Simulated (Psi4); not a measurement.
**S2O (Disulfur monoxide) at B2PLYP/def2-TZVP (density fitting for correlation)**

What is the vertical ionisation energy of S2O (Disulfur monoxide) at B2PLYP/def2-TZVP (density fitting for correlation)? 

Program for the calculation: Psi4 1.11.

2 further runs of the same task are left out: 2 set aside as unsound or not needed.

**Experimental background.**

The species is the bent gas-phase molecule with the atom order S–S–O; all the values are compiled ones from reference works. Its geometry comes from infrared and microwave spectroscopy and is given under several definitions of structure, which treat zero-point vibration differently and so need not coincide. The S–O distance is 1.45621 ± 0.00013 Å as the equilibrium value r_e, 1.4554 ± 0.0003 Å in the mass-dependent structure r_m^ρ, 1.4586 ± 0.0019 Å in the substitution structure r_s and 1.457 ± 0.015 Å in the effective structure r_0 [4]. These span about 0.003 Å, and the gap of 0.0008 Å between r_e and r_m^ρ exceeds their combined uncertainties. For comparison with a computed energy minimum, r_e is the appropriate S–O distance, since the other three are not defined at the minimum. The S–S distance is 1.8840 ± 0.0002 Å (r_m^ρ), 1.8852 ± 0.0022 Å (r_s) and 1.887 ± 0.012 Å (r_0) [4], three values that agree within their uncertainties. Of these, r_m^ρ is designed to approximate the equilibrium distance most closely, but the S–O results show that it can depart from r_e by more than its quoted error. The S–S–O angle depends little on the definition: it is 117.876 ± 0.004° at equilibrium, 117.89 ± 0.01° for r_m^ρ, 117.91 ± 0.17° for r_s and 118.01 ± 0.43° for r_0 [4], while another compilation gives an r_0 angle of 118° [3].

The rotational constants from rotational spectroscopy, in the A-reduction, are A = 41915.44 MHz, B = 5059.1 MHz and C = 4507.16 MHz [6]. A second compilation lists A₀ = 1.398 cm⁻¹, B₀ = 0.169 cm⁻¹ and C₀ = 0.150 cm⁻¹ for the ground vibrational level [3], and the two sets agree after conversion of units, to the digits given. With B and C close together and A much larger, the molecule is a near-prolate asymmetric top. The total electric dipole moment is 1.47 D [5]. The first ionisation energy of the SSO isomer is 10.584 ± 0.005 eV [2]. The enthalpy of formation of the ideal gas from the elements at 0 K is −12.75 ± 0.25 kcal/mol [1]. This enthalpy includes the molecule's zero-point energy, roughly 3 kcal/mol, which has to be added to a static electronic energy, with the corresponding terms for the elements, before the two are compared.

Sources

[1] a printed reference work, on enthalpies of formation of small gas molecules
[2] a printed reference work, on ionisation energies of gas-phase atoms and small molecules
[3] a printed reference work, on rotational constants and geometry of small molecules
[4] a printed reference work, on Structures of small inorganic molecules from spectroscopy
[5] a printed reference work, on electric dipole moments of small molecules
[6] a printed reference work, on rotational and centrifugal distortion constants of asymmetric rotors

This is context; the session makes no direct comparison.

## 1. Starting point

The species is S2O (3 atoms), meant as a singlet with charge 0. SMILES: `O=S=S`. The coordinates come from a PBE0-D4/def2-TZVP relaxation.

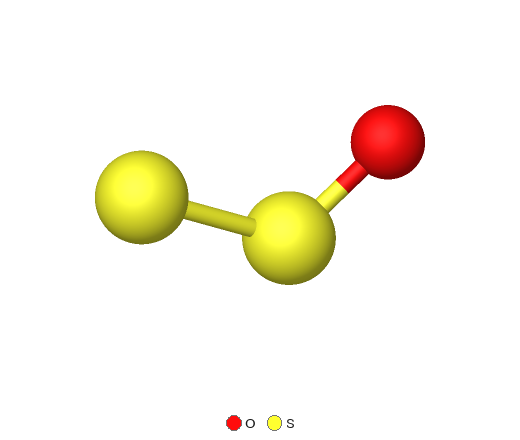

Viewed from a chosen angle; oxygen red, sulfur yellow.

## 2. A single-point energy at B2PLYP/def2-TZVP (density fitting for correlation)

File os2.xyz:

```xyz
3
OS2
O      0.451630     1.204020     0.493170
S      0.529120    -0.205510     0.148940
S     -0.980740    -0.998510    -0.642110
```

File calc.py:

```python
import psi4

psi4.set_memory('2200 MB')
psi4.set_num_threads(1)
psi4.core.set_output_file('run.log', False)

with open('os2.xyz') as f:
    atoms = ''.join(f.readlines()[2:])
geom = psi4.geometry('0 1\n' + atoms + 'symmetry c1')

psi4.set_options({
    'puream': True,
    'e_convergence': 1e-09,
    'd_convergence': 1e-08,
    'scf_type': 'pk',
    'dft_radial_points': 99,
    'dft_spherical_points': 590,
    'num_frozen_docc': 11,
})

e_tot, wfn = psi4.energy('b2plyp/def2-TZVP', molecule=geom, return_wfn=True)
print(f'total energy {e_tot:.8f} hartree = {e_tot * 27.211386:.5f} eV')
for k, v in sorted(psi4.core.scalar_variables().items()):
    print(f'{k:45s} {v:18.10f}')
```

On the command line:

```bash
$ python calc.py
```

run.log (excerpt; [...] marks lines left out):

```text
[...]
  Running in c1 symmetry.
[...]
  Nuclear repulsion =  142.341724241183556
[...]
  Multiplicity = 1
[...]
  Nalpha       = 20
  Nbeta        = 20
[...]
    Number of basis functions: 105
[...]
   @RKS iter   1:  -871.01942606218506    1.28567e-03   6.01131e-03 DIIS/ADIIS
[...]
   @RKS iter  14:  -871.14960498487994   -1.47793e-12   9.43385e-10 DIIS
[...]
    Orbital Energies [Eh]
    ---------------------
    Doubly Occupied:
       1A    -90.321302     2A    -90.189061     3A    -19.772481
       4A     -8.510583     5A     -8.395273     6A     -6.356913
       7A     -6.355811     8A     -6.352405     9A     -6.240582
      10A     -6.239737    11A     -6.235440    12A     -1.235347
      13A     -0.933631    14A     -0.694774    15A     -0.537968
      16A     -0.532659    17A     -0.522610    18A     -0.374253
      19A     -0.361506    20A     -0.337273
[...]
  @RKS Final Energy:  -871.14960498487994
   => Energetics <=
    Nuclear Repulsion Energy =            142.3417242411835559
    One-Electron Energy =               -1485.5436150564871696
    Two-Electron Energy =                 500.6675978375666318
    DFT Exchange-Correlation Energy =     -28.6153120071429505
    Empirical Dispersion Energy =           0.0000000000000000
    VV10 Nonlocal Energy =                  0.0000000000000000
    Total Energy =                       -871.1496049848799430
[...]
 Multipole Moments:
 ------------------------------------------------------------------------------------
     Multipole            Electronic (a.u.)      Nuclear  (a.u.)        Total (a.u.)
 ------------------------------------------------------------------------------------
 L = 1.  Multiply by 2.5417464519 to convert [e a0] to [Debye]
 Dipole X            :          0.1396322           -0.0060304            0.1336018
 Dipole Y            :         -0.6428891           -0.0124971           -0.6553862
 Dipole Z            :         -0.0000000            0.0000000           -0.0000000
 Magnitude           :                                                    0.6688651
[...]
```

Standard output:

```text
total energy -871.35087436 hartree = -23710.66498 eV
B2PLYP DOUBLE-HYBRID CORRECTION ENERGY             -0.2012693771
B2PLYP TOTAL ENERGY                              -871.3508743620
CURRENT ENERGY                                   -871.3508743620
CURRENT REFERENCE ENERGY                         -871.1496049849
DD SOLVATION ENERGY                                 0.0000000000
DFT FUNCTIONAL TOTAL ENERGY                      -871.1496049849
DFT TOTAL ENERGY                                 -871.3508743620
DFT VV10 ENERGY                                     0.0000000000
DFT XC ENERGY                                     -28.6153120071
DOUBLE-HYBRID CORRECTION ENERGY                    -0.2012693771
GRID ELECTRONS ALPHA                               19.9999998937
GRID ELECTRONS BETA                                19.9999998937
GRID ELECTRONS TOTAL                               39.9999997874
NUCLEAR REPULSION ENERGY                          142.3417242412
ONE-ELECTRON ENERGY                             -1485.5436150565
PCM POLARIZATION ENERGY                             0.0000000000
PE ENERGY                                           0.0000000000
SCF ITERATION ENERGY                             -871.1496049849
SCF ITERATIONS                                     14.0000000000
SCF TOTAL ENERGY                                 -871.1496049849
TWO-ELECTRON ENERGY                               500.6675978376
XC GRID RADIAL POINTS                              99.0000000000
XC GRID SPHERICAL POINTS                          590.0000000000
XC GRID TOTAL POINTS                           163236.0000000000
```

Run time: 13 s. Hardware: 1 thread of AMD EPYC 7R43 (Zen 3), shared host; peak memory 0.84 GiB.

## 3. The doublet cation at the same level

File os2.inp:

```
memory 2.2 GB

molecule system {
  1 2
  O      0.451630     1.204020     0.493170
  S      0.529120    -0.205510     0.148940
  S     -0.980740    -0.998510    -0.642110
  symmetry c1
}

set globals {
  basis def2-TZVP
  reference uks
  puream true
  e_convergence 1e-09
  d_convergence 1e-08
  scf_type pk
  dft_radial_points 99
  dft_spherical_points 590
  num_frozen_docc 11
  maxiter 100
}

e_tot = energy('b2plyp')
```

On the command line:

```bash
$ psi4 os2.inp os2.out -n 1
```

os2.out (excerpt; [...] marks lines left out):

```text
[...]
  Running in c1 symmetry.
[...]
  Nuclear repulsion =  142.341724241183556
[...]
  Multiplicity = 2
[...]
  Nalpha       = 20
  Nbeta        = 19
[...]
    Number of basis functions: 105
[...]
   @UKS iter   1:  -870.61378257290653    4.06929e-01   5.85931e-03 DIIS/ADIIS
[...]
   @UKS iter  23:  -870.77557258820877   -1.03455e-11   8.24164e-09 DIIS
[...]
   @S^2 Observed:                8.389018956E-01
[...]
    Orbital Energies [Eh]
    ---------------------
    Alpha Occupied:
       1A    -90.593795     2A    -90.528821     3A    -20.050213
       4A     -8.784706     5A     -8.730869     6A     -6.630421
       7A     -6.629729     8A     -6.626245     9A     -6.585582
      10A     -6.572762    11A     -6.572035    12A     -1.497461
      13A     -1.243494    14A     -0.982362    15A     -0.815461
      16A     -0.800206    17A     -0.772749    18A     -0.677828
      19A     -0.644287    20A     -0.638139
    Alpha Virtual:
      21A     -0.350442    22A     -0.207702    23A     -0.177890
      24A     -0.020386    25A      0.006138    26A      0.014317
[...]
  @UKS Final Energy:  -870.77557258820877
   => Energetics <=
    Nuclear Repulsion Energy =            142.3417242411835559
    One-Electron Energy =               -1473.9803343337432580
    Two-Electron Energy =                 489.3231217626773173
    DFT Exchange-Correlation Energy =     -28.4600842583263685
    Empirical Dispersion Energy =           0.0000000000000000
    VV10 Nonlocal Energy =                  0.0000000000000000
    Total Energy =                       -870.7755725882086608
[...]
 Multipole Moments:
 ------------------------------------------------------------------------------------
     Multipole            Electronic (a.u.)      Nuclear  (a.u.)        Total (a.u.)
 ------------------------------------------------------------------------------------
 L = 1.  Multiply by 2.5417464519 to convert [e a0] to [Debye]
 Dipole X            :         -0.4199831           -0.0060304           -0.4260135
 Dipole Y            :         -1.0438473           -0.0124971           -1.0563443
 Dipole Z            :         -0.0000000            0.0000000           -0.0000000
 Magnitude           :                                                    1.1390131
[...]
```

Run time: 28 s. Hardware: 1 thread of AMD EPYC 7R43 (Zen 3), shared host; peak memory 0.85 GiB.

## 4. Outcome

Level: B2PLYP/def2-TZVP (density fitting for correlation), 11 core orbitals frozen.

| quantity | value |
| --- | --- |
| singlet S2O: total energy | -871.35087 Eh |
| singlet S2O: HOMO energy (SCF part's orbitals) | -9.18 eV |
| singlet S2O: LUMO energy (SCF part's orbitals) | -2.70 eV |
| singlet S2O: HOMO–LUMO gap (SCF part's orbitals) | 6.48 eV |
| doublet cation: total energy | -870.96289 Eh |
| doublet cation: HOMO energy (SCF part's orbitals) (highest over α and β) | -17.29 eV |
| doublet cation: LUMO energy (SCF part's orbitals) (lowest over α and β) | -11.22 eV |
| doublet cation: ⟨S²⟩ | 0.839 |
| vertical ionisation energy (to the doublet cation) | 10.558 eV |

In words: The vertical ionisation energy comes to 10.56 eV (243 kcal/mol). The negative HOMO energy of the first species, 9.18 eV, lies 1.38 eV below that difference.
